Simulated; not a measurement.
# One shape, several levels: OF2 (oxygen difluoride)

We compute a comparison of 6 runs (BHLYP/STO-3G, CAM-B3LYP/STO-3G, PBE/STO-3G, revPBE/STO-3G, CCSD/STO-3G, CCSD(T)/STO-3G) of OF2 (oxygen difluoride). 

The results are computed with an electronic-structure code.

43 further runs of the same task are left out: 6 that didn't finish, 37 set aside as unsound or not needed.

**Experimental background.**

Oxygen difluoride, F₂O: measured properties of the free molecule

Oxygen difluoride is a bent molecule of C₂ᵥ symmetry, in which two equal single bonds join the fluorine atoms to a central oxygen that keeps two lone pairs. All values here are for the gas and come from reference works.

Microwave spectroscopy gives an equilibrium O–F distance of 1.4053 Å and an equilibrium F–O–F angle of 103.07° [6]. Another compilation lists 1.42 Å [5], an older value that is too long by about 0.015 Å. The angle hardly changes between compilations: 103.1° for the effective r₀ structure [4] and 103.2° [5].

Because the two fluorine atoms lie close to the axis of least inertia, the molecule is a near-prolate asymmetric top. Its rotational constants in the ground vibrational level are A₀ = 1.961 cm⁻¹, B₀ = 0.363 cm⁻¹ and C₀ = 0.306 cm⁻¹ [4].

Although the bonds are polar, the total dipole moment is small, listed as 0.297 D [7] and 0.30 D [8]. A further entry of 0.2 D [5] is old and coarse, and is too low.

The bonds are weak, and the molecule lies slightly above its elements in enthalpy. The formation enthalpy of the ideal gas at 0 K is 6.40 ± 0.38 kcal/mol [3]. The standard enthalpy of formation is given as 24.7 kJ/mol [1], or about 5.9 kcal/mol; an older compiled value at 298.15 K is 5.5 kcal/mol [2], which is somewhat low. The step from 6.40 to 5.9 kcal/mol is about what the heat contents of the molecule and its elements require between 0 K and room temperature. Zero-point energy matters here: it raises the 0 K formation enthalpy by roughly 0.7 kcal/mol over the static reaction energy, which is more than the quoted uncertainty.

Sources

[1] a printed reference work, on thermochemical data of elements and inorganic compounds
[2] a printed reference work, on heats and free energies of formation, inorganic compounds
[3] a printed reference work, on enthalpies of formation of small gas molecules
[4] a printed reference work, on rotational constants and geometry of small molecules
[5] a printed reference work, on dipole moments and bond data of small molecules
[6] a printed reference work, on gas-phase molecular structures of inorganic molecules
[7] a printed reference work, on dielectric and surface properties of inorganic substances
[8] a printed reference work, on bond lengths and dipole moments of small molecules

This is context; the session makes no direct comparison.

## Step 1: The molecule

The species is OF2 (3 atoms), meant as a singlet with charge 0. As SMILES, `FOF`. The O2–F1 distance was set to 3.452 Å, away from the relaxed value. At this shape a bond of the SMILES string is far longer than usual.

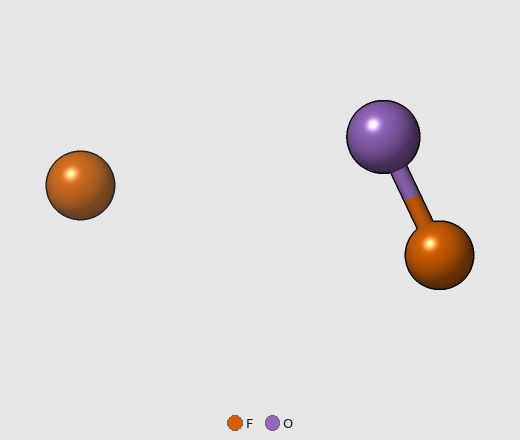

Viewed from a chosen angle; fluorine orange, oxygen purple.

## Step 2: A single-point energy at BHLYP/STO-3G (run 1)

File in.yaml:

```yaml
crystal:
  periodic: [false, false, false]
  atoms:
    - {symbol: F, position_ang: [2.382423, -1.695744, 1.127605]}
    - {symbol: O, position_ang: [0.000520, 0.563910, 0.062040]}
    - {symbol: F, position_ang: [-0.953810, -0.223960, -0.550310]}
basis:
  gaussian:
    orbitals: STO-3G
hamiltonian:
  xc: {name: BHLYP}
accuracy: high
```

The run is started by

```sh
dft run in.yaml --threads 1 --pin off --max-ram 3480MiB --events-out events.jsonl --progress --plain --runs-dir runs
```

The program printed:

```text
Warning: RAYON_NUM_THREADS=1 ignored (pool sized by the plan → 1); use --threads N
Functional definition: BHLYP
  name "BHLYP"
  parameter a = 0.5
  exchange = (1 - a)*b88_x + a*exact_x
  correlation = lyp_c
221 factors; integrals over basis functions are off by at most 5.2e-8 eV
mean field evaluation 1: about -7347.1091 eV, gradient 9.3e0 eV
mean field evaluation 2: about -7196.0284 eV, gradient 1.3e-1 eV
mean field evaluation 4: about -7340.4689 eV, gradient 4.2e1 eV
mean field evaluation 8: about -7359.7143 eV, gradient 1.4e-1 eV
mean field evaluation 16: about -7359.7757 eV, gradient 7.5e-2 eV
mean field evaluation 32: about -7347.1091 eV, gradient 9.3e0 eV
mean field evaluation 64: about -7359.7586 eV, gradient 1.3e0 eV
mean field evaluation 96: about -7359.8053 eV, gradient 3.8e-1 eV
mean field -7359.82369508 eV, -270.4685321265 hartree, gradient 2.0e-8 eV, S^2 0.000000; 7 other end points of the search recorded, 0 dependent functions left out
reference -7359.82370558 eV, -270.4685325125 hartree; 13, 13 occupied and 2, 2 virtual orbitals, 221 factors
Total energy: -7359.82370558 eV, -270.4685325125 hartree
```

Wall time 1.4 s (1 thread of Intel Xeon 6975P-C (Granite Rapids), shared host).

## Step 3: The energy at CAM-B3LYP/STO-3G (run 2)

File input.yaml:

```yaml
crystal:
  periodic: [false, false, false]
  atoms:
    - {symbol: F, position_ang: [2.382423, -1.695744, 1.127605]}
    - {symbol: O, position_ang: [0.000520, 0.563910, 0.062040]}
    - {symbol: F, position_ang: [-0.953810, -0.223960, -0.550310]}
basis:
  gaussian:
    orbitals: STO-3G
hamiltonian:
  xc: {name: CAM-B3LYP}
accuracy: high
```

The run is started by

```sh
dft run input.yaml --threads 1 --pin off --max-ram 3480MiB --events-out events.jsonl --progress --plain --runs-dir runs
```

The program printed, shortened:

```text
Warning: RAYON_NUM_THREADS=1 ignored (pool sized by the plan → 1); use --threads N
Functional definition: CAM-B3LYP
  name "CAM-B3LYP"
[...]
221 factors; integrals over basis functions are off by at most 5.2e-8 eV
123 factors; integrals over basis functions are off by at most 2.5e-9 eV
[...]
mean field -7359.87634309 eV, -270.4704669051 hartree, gradient 7.5e-9 eV, S^2 0.000000; 4 other end points of the search recorded, 0 dependent functions left out
reference -7359.87635050 eV, -270.4704671775 hartree; 13, 13 occupied and 2, 2 virtual orbitals, 221 factors
Total energy: -7359.87635050 eV, -270.4704671775 hartree
```

Wall time 0.81 s (1 thread of Intel Xeon 6975P-C (Granite Rapids), shared host).

Run 3 isn't shown in full; the table further down has it.

## Step 4: The energy at revPBE/STO-3G (run 4)

File job.yaml:

```yaml
basis:
  gaussian:
    orbitals: STO-3G
crystal:
  periodic: [false, false, false]
  atoms:
    - {symbol: F, position_ang: [2.382423, -1.695744, 1.127605]}
    - {symbol: O, position_ang: [0.000520, 0.563910, 0.062040]}
    - {symbol: F, position_ang: [-0.953810, -0.223960, -0.550310]}
total_charge: 0
hamiltonian:
  xc: {name: revPBE}
accuracy: high
```

The run is started by

```sh
dft run job.yaml --threads 1 --pin off --max-ram 3480MiB --events-out events.jsonl --progress --plain --runs-dir runs
```

The program printed, shortened:

```text
Warning: RAYON_NUM_THREADS=1 ignored (pool sized by the plan → 1); use --threads N
Functional definition: revPBE
  name "revPBE"
[...]
221 factors; integrals over basis functions are off by at most 5.2e-8 eV
[...]
mean field -7363.44246217 eV, -270.6015193641 hartree, gradient 1.6e-8 eV, S^2 0.000000; 9 other end points of the search recorded, 0 dependent functions left out
reference -7363.44246300 eV, -270.6015193948 hartree; 13, 13 occupied and 2, 2 virtual orbitals, 221 factors
Total energy: -7363.44246300 eV, -270.6015193948 hartree
```

It took 2.2 s on 1 thread of Intel Xeon 6975P-C (Granite Rapids), shared host.

Run 5 isn't shown in full; the table further down has it.

## Step 5: A single-point energy at CCSD(T)/STO-3G (run 6)

File molecule.yaml:

```yaml
crystal:
  periodic: [false, false, false]
  atoms:
    - symbol: F
      position_ang: [2.382423, -1.695744, 1.127605]
    - symbol: O
      position_ang: [0.000520, 0.563910, 0.062040]
    - symbol: F
      position_ang: [-0.953810, -0.223960, -0.550310]
basis:
  gaussian:
    orbitals: STO-3G
correlation:
  method: ccsd_t
  frozen_orbitals: {F: 1, O: 1}
accuracy: high
scf:
  omitted_lower_state_checks: [cluster_reference, increment]
```

The run is started by

```sh
dft run molecule.yaml --threads 1 --pin off --max-ram 3480MiB --events-out events.jsonl --progress --plain --runs-dir runs
```

The program printed:

```text
Warning: RAYON_NUM_THREADS=1 ignored (pool sized by the plan → 1); use --threads N
[... 16 lines left out ...]
3 core orbitals not correlated: weight in the atoms' cores, before any rotation towards them, 1.000 or more for the frozen orbitals, at most 0.000 for the correlated occupied ones
[... 118 lines left out ...]
WARN: these amplitudes may be one of several solutions (largest doubles amplitude 0.97, level shift 25.50 eV)
Total energy: -7343.39489320 eV, -269.8647847932 hartree
Checks for a lower state left out: cluster_reference, increment
```

Wall time 0.48 s (1 thread of Intel Xeon 6975P-C (Granite Rapids), shared host).

## Step 6: Overview of the runs

```tsv
run	level	frozen core orbitals	energy (Eh)	wall time
1	BHLYP/STO-3G	–	-270.468533	1.4 s
2	CAM-B3LYP/STO-3G	–	-270.470467	0.81 s
3	PBE/STO-3G	–	-270.395530	2.1 s
4	revPBE/STO-3G	–	-270.601519	2.2 s
5	CCSD/STO-3G	3	-269.844040	0.32 s
6	CCSD(T)/STO-3G	3	-269.864785	0.48 s
```

## Step 7: Outcome

| quantity | value |
| --- | --- |
| run 6: total energy | -269.86478 Eh |
| run 6: correlation energy (3 core orbitals frozen) | -455.0 mEh |
| run 6: (T) correction | -20.75 mEh |
| run 6: T1 diagnostic | 0.040 |

**Reading.** Totals of different functionals can't be ranked against each other. In runs 5, 6 the T1 diagnostic is large, so a single reference may not serve. In runs 5, 6 the log says that unrestricted orbitals would lower the reference, so the values rest on an unstable closed-shell determinant (other closed-shell runs at this shape may share the fault). In runs 1, 2, 3, 4, 5, 6 the basis is minimal, so the values are rough. In runs 1, 2, 3, 4, 5, 6 a closed-shell determinant meets a far-stretched bond, which it describes badly. All runs together took 7.3 s, the longest 2.2 s.
